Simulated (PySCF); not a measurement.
# One shape, several levels: MgF2 (SMILES [F][Mg][F])

We compute a comparison of 6 runs (B2PLYP/STO-3G, PBE0/STO-3G, SVWN5/STO-3G, CCSDT(Q)/STO-3G, CCSDT/STO-3G, NEVPT2(2,2)/STO-3G) of MgF2. Input form: a Python script.

The results are computed with PySCF 2.14.0.

9 further runs of the same task are left out: 2 that didn't finish, 7 set aside as unsound or not needed.

**What is known from experiment.**

All the values below are compiled ones from reference works, and they serve as general checks rather than fine tests.

The standard enthalpy of formation of the gas from the elements is given as −723.5 kJ/mol [1]. An older compiled value, −182.9 kcal/mol at 298.15 K [2], is about 40 kJ/mol more negative. The first is the better reference, since it lies close to the modern value of about −174 kcal/mol and the second does not.

The mean Mg–F bond energy is listed as 131.3 kcal/mol [5]. This is half the energy of separating the molecule into atoms, not the energy needed to remove the first fluorine. It is also an old figure, some 8 kcal/mol above what modern thermochemistry gives.

The Mg–F bond length is 177 pm in the isolated molecule [6], an older value from electron diffraction at high temperature. It is suited only to a check to within a few picometres, and thermal motion makes it longer than the calculated equilibrium distance.

Two sets of vibrational frequencies refer to molecules held in a matrix. One, listed for a linear molecule, has the symmetric stretch at 550, the bend at 249 and the antisymmetric stretch at 842 cm⁻¹ [3]. The other, listed for a bent molecule, has 477, 240 and 840 cm⁻¹ [4]. The bent geometry, the 477 cm⁻¹ assignment and the assignment of the bend have all been disputed, so the antisymmetric stretch is the most useful of the three for comparison. Anharmonicity and the interaction with the matrix both tend to place its observed band below the harmonic frequency calculated for the free molecule.

Sources

[1] a printed reference work, on thermodynamic data and electrode potentials of magnesium compounds
[2] a printed reference work, on thermodynamic tables of gaseous halides and elements
[3] a printed reference work, on vibrational frequencies of triatomic metal halide molecules
[4] a printed reference work, on vibrational frequencies of triatomic metal halides
[5] a printed reference work, on polar covalence and bond energies of gaseous halides
[6] a printed reference work, on bonding and geometry of period 3 fluorides

The runs below aren't set against these values.

### Step 1. The molecule

The species is MgF2 (3 atoms), meant as a singlet with charge 0. SMILES: `[F][Mg][F]`. One bond was lengthened or shortened from a relaxed shape.

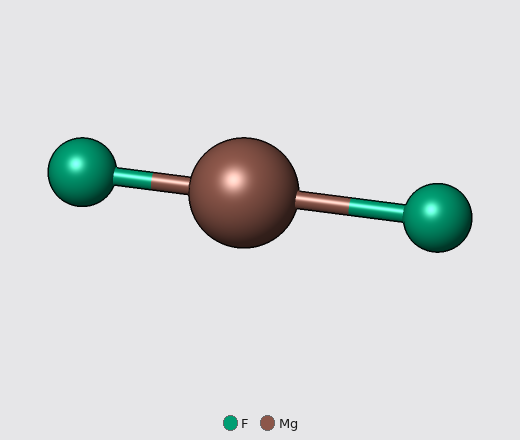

Viewed from a chosen angle; fluorine teal, magnesium brown.

### Step 2. A single-point energy at B2PLYP/STO-3G (run 1)

File run.py:

```python
from pyscf import gto, dft, mp

mol = gto.Mole()
mol.atom = '''
F     -3.206928     1.674462    -1.587495
Mg    -0.540146     0.245073    -0.271489
F      2.659790    -1.470207     1.307502
'''
mol.charge = 0
mol.max_memory = 1860
mol.unit = 'bohr'
mol.verbose = 4
mol.spin = 0
mol.basis = 'sto-3g'
mol.build()

ks = dft.RKS(mol)
ks.xc = '0.53*HF + 0.47*B88, 0.73*LYP'
ks.grids.level = 5
ks.conv_tol = 1e-10
ks.kernel()
if not ks.converged:
    ks = ks.newton().run(ks.mo_coeff, ks.mo_occ)

pt = mp.MP2(ks, frozen=3).run()
e_final = ks.e_tot + 0.27 * pt.e_corr
print('PT2 part  %.8f' % (0.27 * pt.e_corr))
print('Final energy', e_final)
```

On the command line:

```console
OMP_NUM_THREADS=1 python run.py
```

Standard output:

```text
PySCF version 2.14.0

[INPUT] num. atoms = 3
[INPUT] num. electrons = 30
[INPUT] charge = 0
[INPUT] spin (= nelec alpha-beta = 2S) = 0
[INPUT] symmetry False subgroup None
[INPUT] Mole.unit = bohr
[INPUT] Symbol           X                Y                Z      unit          X                Y                Z       unit  Magmom
[INPUT]  1 F     -1.697033214661   0.886087130952  -0.840066176449 AA   -3.206928000000   1.674462000000  -1.587495000000 Bohr   0.0
[INPUT]  2 Mg    -0.285832953770   0.129687046612  -0.143665791815 AA   -0.540146000000   0.245073000000  -0.271489000000 Bohr   0.0
[INPUT]  3 F      1.407500253833  -0.778000039735   0.691900261632 AA    2.659790000000  -1.470207000000   1.307502000000 Bohr   0.0

[... 60 lines left out ...]
converged SCF energy = -393.967988351965
[... 1 line left out ...]
******** <class 'pyscf.mp.mp2.RMP2'> ********
nocc = 12, nmo = 16
frozen orbitals 3
E(RMP2) = -394.076647510431  E_corr = -0.108659158466122
E(SCS-RMP2) = -394.080892028515  E_corr = -0.112903676549756
E_corr(same-spin) = -0.0201776695495271
E_corr(oppo-spin) = -0.088481488916595
PT2 part  -0.02933797
Final energy -393.99732632475116
```

Wall time 2.3 s (1 thread of Arm Neoverse V2, shared host); peak memory 0.19 GiB.

### Step 3. A single-point energy at PBE0/STO-3G (run 2)

File run.py:

```python
from pyscf import gto, dft

system = gto.M(
    atom=[
    ('F', (-1.697033, 0.886087, -0.840066)),
    ('Mg', (-0.285833, 0.129687, -0.143666)),
    ('F', (1.407500, -0.778000, 0.691900)),
],
    verbose=3,
    max_memory=1860,
    basis='sto-3g',
    charge=0,
)

mf = dft.RKS(system)
mf.xc = 'pbe0'
mf.conv_tol = 1e-10
mf.grids.level = 5
mf.kernel()
if not mf.converged:
    mf = mf.newton().run(mf.mo_coeff, mf.mo_occ)

e_tot = mf.e_tot
print(f'total energy: {e_tot:.8f} hartree')
```

On the command line:

```console
OMP_NUM_THREADS=1 python run.py
```

Standard output:

```text
converged SCF energy = -394.06661593317
total energy: -394.06661593 hartree
```

It took 4.5 s on 1 thread of Arm Neoverse V2, shared host; peak memory 0.19 GiB.

Runs 3 to 5 aren't shown in full; the table further down has their settings and results.

### Step 4. A single-point energy at NEVPT2(2,2)/STO-3G (run 6)

File run.py:

```python
import numpy
from pyscf import gto, scf, mp, mcscf, mrpt

mol = gto.M(
    atom=[
    ('F', (-1.697033, 0.886087, -0.840066)),
    ('Mg', (-0.285833, 0.129687, -0.143666)),
    ('F', (1.407500, -0.778000, 0.691900)),
],
    basis='sto-3g',
    max_memory=1860,
    verbose=3,
    spin=0,
)

mf = mol.RHF()
mf.conv_tol = 1e-10
mf.kernel()
if not mf.converged:
    mf = mf.newton().run(mf.mo_coeff, mf.mo_occ)

pt = mp.MP2(scf.addons.convert_to_uhf(mf)).run()
noons, natorbs = mcscf.addons.make_natural_orbitals(pt)
print('natural occupations', numpy.round(noons[:40], 4))
cas = mcscf.CASSCF(mf, 2, 2)
cas.fix_spin_(ss=0.0)
cas.natorb = True
cas.kernel(natorbs)
e_pt2 = mrpt.NEVPT(cas).kernel()
e_final = cas.e_tot + e_pt2
print(f'total energy: {e_final:.8f} hartree')
```

On the command line:

```console
OMP_NUM_THREADS=1 python run.py
```

Standard output:

```text
converged SCF energy = -393.163062493599
E(UMP2) = -393.231218160776  E_corr = -0.0681556671775458
E(SCS-UMP2) = -393.234577834997  E_corr = -0.0715153413981688
natural occupations [2.     2.     2.     1.9996 1.9995 1.9994 1.9986 1.9986 1.9986 1.9978
 1.9978 1.9957 1.9957 1.9817 1.964  0.044  0.0132 0.0079 0.0079]
CASSCF energy = -393.199030625011
CASCI E = -393.199030625011  E(CI) = -1.24167414528762  S^2 = 0.0000000
Sr    (-1)',   E = -0.00000000000028
Si    (+1)',   E = -0.00000000009941
Sijrs (0)  ,   E = -0.02776008943178
Sijr  (+1) ,   E = -0.00768303515994
Srsi  (-1) ,   E = -0.00097256526020
Srs   (-2) ,   E = -0.00007311840432
Sij   (+2) ,   E = -0.00093196579144
Sir   (0)' ,   E = -0.00423487948399
Nevpt2 Energy = -0.041655653631342
total energy: -393.24068628 hartree
```

It took 0.74 s on 1 thread of Arm Neoverse V2, shared host; peak memory 0.12 GiB.

### Step 5. Overview of the runs

```tsv
run	level	frozen core orbitals	integration grid	energy (Eh)	dipole moment (D) of the reference	HOMO energy (eV)	LUMO energy (eV)	wall time
1	B2PLYP/STO-3G	3	5	-393.997326	0.77	-3.62	6.63	2.3 s
2	PBE0/STO-3G	–	5	-394.066616	0.77	-1.28	5.23	4.5 s
3	SVWN5/STO-3G	–	5	-392.057179	0.76	0.90	4.01	1.5 s
4	CCSDT(Q)/STO-3G	3	–	-393.253918	0.87	-6.42	9.26	4.8 s
5	CCSDT/STO-3G	3	–	-393.253423	0.87	-6.42	9.26	1.7 s
6	NEVPT2(2,2)/STO-3G	–	–	-393.240686	0.87	-6.42	9.26	0.74 s
```

### Step 6. Results

```
                                    quantity          value
                         run 6: total energy  -393.24069 Eh
 run 6: dipole moment (Hartree–Fock density)         0.87 D
  run 6: HOMO energy (Hartree–Fock orbitals)       -6.42 eV
  run 6: LUMO energy (Hartree–Fock orbitals)        9.26 eV
run 6: HOMO–LUMO gap (Hartree–Fock orbitals)       15.68 eV
```

**Reading.** Over runs 1, 2, 3 the dipole moment (its size) runs from 0.76 D (SVWN5/STO-3G) to 0.77 D (PBE0/STO-3G). Over runs 1, 2, 3 the HOMO–LUMO gap runs from 3.11 eV (SVWN5/STO-3G) to 10.25 eV (B2PLYP/STO-3G). A double hybrid's value is that of its SCF part. Totals of different functionals can't be ranked against each other. In runs 1, 2, 3, 4, 5, 6 the basis is minimal, so the values are rough. All runs together took 16 s, the longest 4.8 s.
